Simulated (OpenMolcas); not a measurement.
# A workflow on PH (SMILES [PH])

Wanted: a series of 9 runs (ROHF/6-31G*, CASSCF(6,5)/6-31G*, CASPT2(6,5)/6-31G*, CASPT2[IPEA 0](6,5)/6-31G*, SC-NEVPT2(6,5)/6-31G*, PC-NEVPT2(6,5)/6-31G*, MC-PDFT[tPBE](6,5)/6-31G*, MRCI(6,5)/6-31G*, and more) of PH. 

The calculation is run with OpenMolcas 26.06.

**Experimental background.**

The values here are for the free PH radical in the gas phase and its deuterated form PD, all taken from reference works. For the X ³Σ⁻ ground state, an equilibrium P–H bond length of 1.422 Å is tabulated [2]. Rotational analysis of the emission bands of ³¹P²H gives r₀ = 1.429 Å in the same state and 1.461 Å in the excited A ³Π state [3], so the bond lengthens by 0.032 Å on excitation. The r₀ values are effective lengths for the lowest vibrational level and include zero-point motion, which makes them longer than the equilibrium length by roughly 0.01 Å.

The rotational constants B₀, from the electronic emission spectrum, are 8.412 cm⁻¹ (X ³Σ⁻) and 8.025 cm⁻¹ (A ³Π) for ³¹P¹H, and 4.363 and 4.175 cm⁻¹ for the same two states of ³¹P²H [3]. Deuteration nearly halves B₀ because it almost doubles the reduced mass, while the drop from X to A in both isotopologues reflects the longer bond of the excited state. These constants also refer to the lowest vibrational level, and so lie slightly below the equilibrium constants.

The harmonic frequency ωₑ of the ground state is tabulated as 2380 cm⁻¹ [2], but this is an old value, and later measurements give about 2365 cm⁻¹. The electron affinity of the neutral radical is 1.03 eV [1].

Sources

[1] a printed reference work, on molecular dipole moments, polarizabilities and electron affinities
[2] a printed reference work, on ab initio calculations of small molecule properties
[3] a printed reference work, on spectroscopic constants of diatomic molecules

This is context; the session makes no direct comparison.

## Step 1: The structure to begin with

The species is PH (2 atoms), meant as a triplet with charge 0. As SMILES, `[PH]`. The P1–H2 distance was set to 1.785 Å, away from the relaxed value.

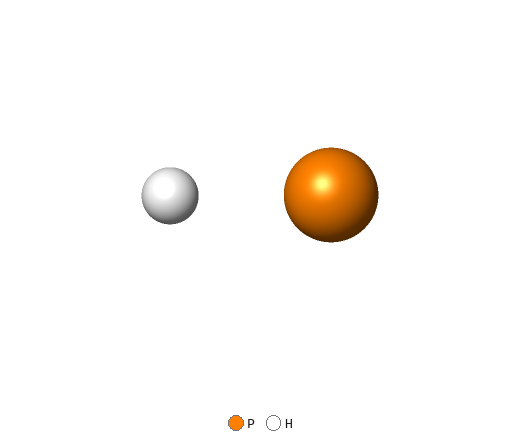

Viewed from a chosen angle; phosphorus orange, hydrogen white.

## Step 2: The energy at ROHF/6-31G(d) (spherical functions) (run 1)

step1.inp reads:

```
&GATEWAY
 BasLib=$CurrDir
 Coord
 2
 angstrom
 P        0.000000       0.000000      -0.371720
 H        0.000000       0.000000       1.413680
 Basis=6-31Gs
 Group=NoSym

&SEWARD

&SCF
 UHF
 Spin=3
 PrOrbitals=1 1

&RASSCF
 FileOrb=$Project.UnaOrb
 Spin=3
 Nactel=2 0 0
 Inactive=7
 Ras2=2
 OutOrbitals=Canonical
 OrbListing=Nothing
```

The basis set 6-31G* is read from a file made from the Basis Set Exchange's data (not shown).

Launch:

```bash
$ export MOLCAS_MEM=1860
$ pymolcas step1.inp > step1.log
```

Standard output (excerpt; [...] marks lines left out):

```text
--- Start Module: gateway ---
[...]
--- Stop Module: gateway /rc=_RC_ALL_IS_WELL_ ---
[...]
      Basis functions           20
[...]
--- Start Module: scf ---
[...]
       Convergence after  16 Iterations
[...]
::    Total SCF energy                               -341.2301786165
[...]
      Total spin, S                                     1.0197005846
[...]
--- Stop Module: scf /rc=_RC_ALL_IS_WELL_ ---
[...]
--- Start Module: rasscf ---
[...]
      Number of active orbitals                  2
[...]
      Spin quantum number                      1.0
[...]
      Active orbitals                            2
[...]
      Number of CSFs                             1
[...]
      Number of root(s) required                 1
[...]
      Convergence after  7 iterations
[...]
      printout of CI-coefficients larger than  0.05 for root  1
      energy=    -341.223865
      conf/sym  11     Coeff  Weight
             1  uu   1.00000 1.00000
      Natural orbitals and occupation numbers for root  1
      sym 1:   1.000000   1.000000
      ************************************************************************************************************************
      *                                                    Final results                                                     *
[...]
::    RASSCF root number  1 Total energy:   -341.22386493
[...]
      Total electronic charge=   16.000000
      Total            charge=   -0.000000
[...]
      Dipole Moment (debye):
      Origin of the operator (angstrom)=    0.0000    0.0000   -0.3155
                   X=  4.4747E-16               Y=  5.1701E-16               Z= -9.8825E-02           Total=  9.8825E-02
      Quadrupole Moment (debye*angstrom):
[...]
--- Stop Module: rasscf /rc=_RC_ALL_IS_WELL_ ---
[...]
```

Run time: 6 s. Hardware: 1 thread of AMD EPYC 7R43 (Zen 3), shared host; peak memory 0.37 GiB.

## Step 3: The energy at CASSCF(6,5)/6-31G(d) (spherical functions) (run 2)

step2.input reads:

```
* HP CASSCF

&GATEWAY
 BasLib=$CurrDir
 Coord
 2
 angstrom
 P        0.000000       0.000000      -0.371720
 H        0.000000       0.000000       1.413680
 Basis=6-31Gs
 Group=NoSym

&SEWARD

&RASSCF
 FileOrb=$CurrDir/step1.RasOrb
 Spin=3
 Nactel=6 0 0
 Inactive=5
 Ras2=5
 OrbListing=Nothing
 OrbAppear=Compact
```

The basis set 6-31G* is read from a file made from the Basis Set Exchange's data (not shown).

Launch:

```bash
$ export MOLCAS_MEM=1860
$ pymolcas step2.input > step2.log
```

Standard output (excerpt; [...] marks lines left out):

```text
--- Start Module: gateway ---
[...]
--- Stop Module: gateway /rc=_RC_ALL_IS_WELL_ ---
--- Start Module: seward ---
[...]
      Basis functions           20
--- Stop Module: seward /rc=_RC_ALL_IS_WELL_ ---
[...]
--- Start Module: rasscf ---
[...]
      Number of active orbitals                  5
[...]
      Spin quantum number                      1.0
[...]
      Active orbitals                            5
[...]
      Number of CSFs                            45
[...]
      Number of root(s) required                 1
[...]
      Convergence after 10 iterations
[...]
      printout of CI-coefficients larger than  0.05 for root  1
      energy=    -341.255290
      conf/sym  11111     Coeff  Weight
             1  22uu0  -0.97574 0.95207
             8  2uduu  -0.06931 0.00480
            15  2uuud   0.05652 0.00319
            30  20uu2   0.18825 0.03544
      Natural orbitals and occupation numbers for root  1
      sym 1:   1.996293   1.919329   1.000000   1.000000   0.084378
      ************************************************************************************************************************
      *                                                    Final results                                                     *
[...]
::    RASSCF root number  1 Total energy:   -341.25528987
[...]
      Total electronic charge=   16.000000
      Total            charge=   -0.000000
[...]
      Dipole Moment (debye):
      Origin of the operator (angstrom)=    0.0000    0.0000   -0.3155
                   X= -1.0295E-14               Y= -1.1786E-14               Z=  6.8195E-02           Total=  6.8195E-02
      Quadrupole Moment (debye*angstrom):
[...]
--- Stop Module: rasscf /rc=_RC_ALL_IS_WELL_ ---
[...]
```

It took 4.8 s on 1 thread of AMD EPYC 7R43 (Zen 3), shared host; peak memory 0.37 GiB.

## Step 4: The energy at CASPT2(6,5)/6-31G(d) (spherical functions) (run 3)

step3.input reads:

```
&GATEWAY
  BasLib=$CurrDir
  Coord
  2
  angstrom
  P        0.000000       0.000000      -0.371720
  H        0.000000       0.000000       1.413680
  Basis=6-31Gs
  Group=NoSym

&SEWARD

&RASSCF
  FileOrb=$CurrDir/step2.RasOrb
  Spin=3
  Nactel=6 0 0
  Inactive=5
  Ras2=5
  OrbListing=Nothing
  OrbAppear=Compact

&CASPT2
  IPEA=0.25
  Imaginary=0.1
  Frozen=5
```

The basis set 6-31G* is read from a file made from the Basis Set Exchange's data (not shown).

Launch:

```bash
$ export MOLCAS_MEM=1860
$ pymolcas step3.input > step3.log
```

Standard output (excerpt; [...] marks lines left out):

```text
--- Start Module: gateway ---
[...]
--- Stop Module: gateway /rc=_RC_ALL_IS_WELL_ ---
[...]
      Basis functions           20
[...]
--- Start Module: rasscf ---
[...]
      Number of active orbitals                  5
[...]
      Spin quantum number                      1.0
[...]
      Active orbitals                            5
[...]
      Number of CSFs                            45
[...]
      Number of root(s) required                 1
[...]
      Convergence after  4 iterations
[...]
      printout of CI-coefficients larger than  0.05 for root  1
      energy=    -341.255290
      conf/sym  11111     Coeff  Weight
             1  22uu0  -0.97574 0.95207
             8  2uduu  -0.06931 0.00480
            15  2uuud   0.05652 0.00319
            30  20uu2   0.18825 0.03544
      Natural orbitals and occupation numbers for root  1
      sym 1:   1.996293   1.919329   1.000000   1.000000   0.084378
      ************************************************************************************************************************
      *                                                    Final results                                                     *
[...]
::    RASSCF root number  1 Total energy:   -341.25528987
[...]
      Total electronic charge=   16.000000
      Total            charge=   -0.000000
[...]
      Dipole Moment (debye):
      Origin of the operator (angstrom)=    0.0000    0.0000   -0.3155
                   X=  1.4333E-14               Y=  2.0148E-14               Z=  6.8193E-02           Total=  6.8193E-02
      Quadrupole Moment (debye*angstrom):
[...]
--- Stop Module: rasscf /rc=_RC_ALL_IS_WELL_ ---
[...]
--- Start Module: caspt2 ---
[...]
 ###    WARNING: User changed nr of frozen orbitals.                         ###
 ###############################################################################
[...]
      E2 (Variational):          -0.0586133622
      Total energy:            -341.3139032280
[...]
      Reference weight:           0.97314
[...]
::    CASPT2 Root  1     Total energy:   -341.31390323
[...]
--- Stop Module: caspt2 /rc=_RC_ALL_IS_WELL_ ---
[...]
```

Wall time 4.8 s (1 thread of AMD EPYC 7R43 (Zen 3), shared host); peak memory 0.36 GiB.

Runs 4 to 8 aren't shown in full; the table further down has their settings and results.

## Step 5: The energy at MRACPF(6,5)/6-31G(d) (spherical functions) (run 9)

step9.input reads:

```
&GATEWAY
  BasLib=$CurrDir
  Coord
  2
  angstrom
  P        0.000000       0.000000      -0.371720
  H        0.000000       0.000000       1.413680
  Basis=6-31Gs
  Group=NoSym

&SEWARD

&RASSCF
  FileOrb=$CurrDir/step2.RasOrb
  Spin=3
  Nactel=6 0 0
  Inactive=5
  Ras2=5
  OrbListing=Nothing
  OrbAppear=Compact

&MOTRA
  LumOrb
  Frozen=5

&GUGA
  Electrons=6
  Spin=3
  Inactive=0
  Active=5
  CIAll=1

&MRCI
  ACPF
```

The basis set 6-31G* is read from a file made from the Basis Set Exchange's data (not shown).

Launch:

```bash
$ export MOLCAS_MEM=1860
$ pymolcas step9.input > step9.log
```

Standard output (excerpt; [...] marks lines left out):

```text
--- Start Module: gateway ---
[...]
--- Stop Module: gateway /rc=_RC_ALL_IS_WELL_ ---
[...]
      Basis functions           20
[...]
      Number of active orbitals                  5
[...]
      Spin quantum number                      1.0
[...]
      Active orbitals                            5
[...]
      Number of CSFs                            45
[...]
      Number of root(s) required                 1
[...]
      Convergence after  4 iterations
[...]
      printout of CI-coefficients larger than  0.05 for root  1
      energy=    -341.255290
      conf/sym  11111     Coeff  Weight
             1  22uu0  -0.97574 0.95207
             8  2uduu  -0.06931 0.00480
            15  2uuud   0.05652 0.00319
            30  20uu2   0.18825 0.03544
      Natural orbitals and occupation numbers for root  1
      sym 1:   1.996293   1.919329   1.000000   1.000000   0.084378
      ************************************************************************************************************************
      *                                                    Final results                                                     *
[...]
::    RASSCF root number  1 Total energy:   -341.25528987
[...]
      Dipole Moment (debye):
      Origin of the operator (angstrom)=    0.0000    0.0000   -0.3155
                   X=  1.4333E-14               Y=  2.0148E-14               Z=  6.8193E-02           Total=  6.8193E-02
      Quadrupole Moment (debye*angstrom):
[...]
      *** WARNING: Default frozen orbitals is overwritten by user input.
      *** Default values:   5
[...]
--- Start Module: guga ---
[...]
--- Stop Module: guga /rc=_RC_ALL_IS_WELL_ ---
--- Start Module: mrci ---
[...]
       USE THE DEFAULT ACPF G-VALUE GFAC=  0.33333333333333331
[...]
    MR ACPF CALCULATION.
[...]
            REFERENCE CI ENERGY:  -341.25528987
[...]
        ACPF CORRELATION ENERGY:    -0.07582871
                    ACPF ENERGY:  -341.33111857
[...]
      Total electronic charge=   16.000000
      Total            charge=   -0.000000
[...]
  ACPF State   1     Total energy:   -341.33111857
[...]
--- Stop Module: mrci /rc=_RC_ALL_IS_WELL_ ---
[...]
```

It took 6 s on 1 thread of AMD EPYC 7R43 (Zen 3), shared host; peak memory 0.36 GiB.

## Step 6: The series

| run | level | active rule | inactive | energy (Eh) | dipole moment (D) of the reference | wall time |
| --- | --- | --- | --- | --- | --- | --- |
| 1 | ROHF/6-31G* (spherical functions) | – | – | -341.223865 | 0.10 | 6 s |
| 2 | CASSCF(6,5)/6-31G* (spherical functions) | full valence | 5 | -341.255290 | 0.07 | 4.8 s |
| 3 | CASPT2(6,5)/6-31G* (spherical functions) | full valence | 5 | -341.313903 | 0.07 | 4.8 s |
| 4 | CASPT2[IPEA 0](6,5)/6-31G* (spherical functions) | full valence | 5 | -341.319746 | 0.07 | 4.5 s |
| 5 | SC-NEVPT2(6,5)/6-31G* (spherical functions) | full valence | 5 | -341.313138 | 0.07 | 4.5 s |
| 6 | PC-NEVPT2(6,5)/6-31G* (spherical functions) | full valence | 5 | -341.313622 | 0.07 | 4.8 s |
| 7 | MC-PDFT[tPBE](6,5)/6-31G* (spherical functions) | full valence | 5 | -341.657685 | 0.07 | 5.1 s |
| 8 | MRCI(6,5)/6-31G* (spherical functions) | full valence | 5 | -341.328885 | 0.07 | 5.1 s |
| 9 | MRACPF(6,5)/6-31G* (spherical functions) | full valence | 5 | -341.331119 | 0.07 | 6 s |

## Step 7: Summary of results

| quantity | value |
| --- | --- |
| run 9, MRACPF(6,5)/6-31G*: total energy | -341.33112 Eh |
| run 9, MRACPF(6,5)/6-31G*: dipole moment (CASSCF density) | 0.07 D |

Below the ROHF energy at the same shape and in the same basis (6-31G*): CASSCF(6,5) -31.4 mEh; CASPT2(6,5) -90.0 mEh; CASPT2[IPEA 0](6,5) -95.9 mEh; SC-NEVPT2(6,5) -89.3 mEh; PC-NEVPT2(6,5) -89.8 mEh; MRCI(6,5) -105.0 mEh. Active-space methods hold only the correlation inside their space unless a perturbation or CI step follows. All runs together took 46 s, the longest 6 s.
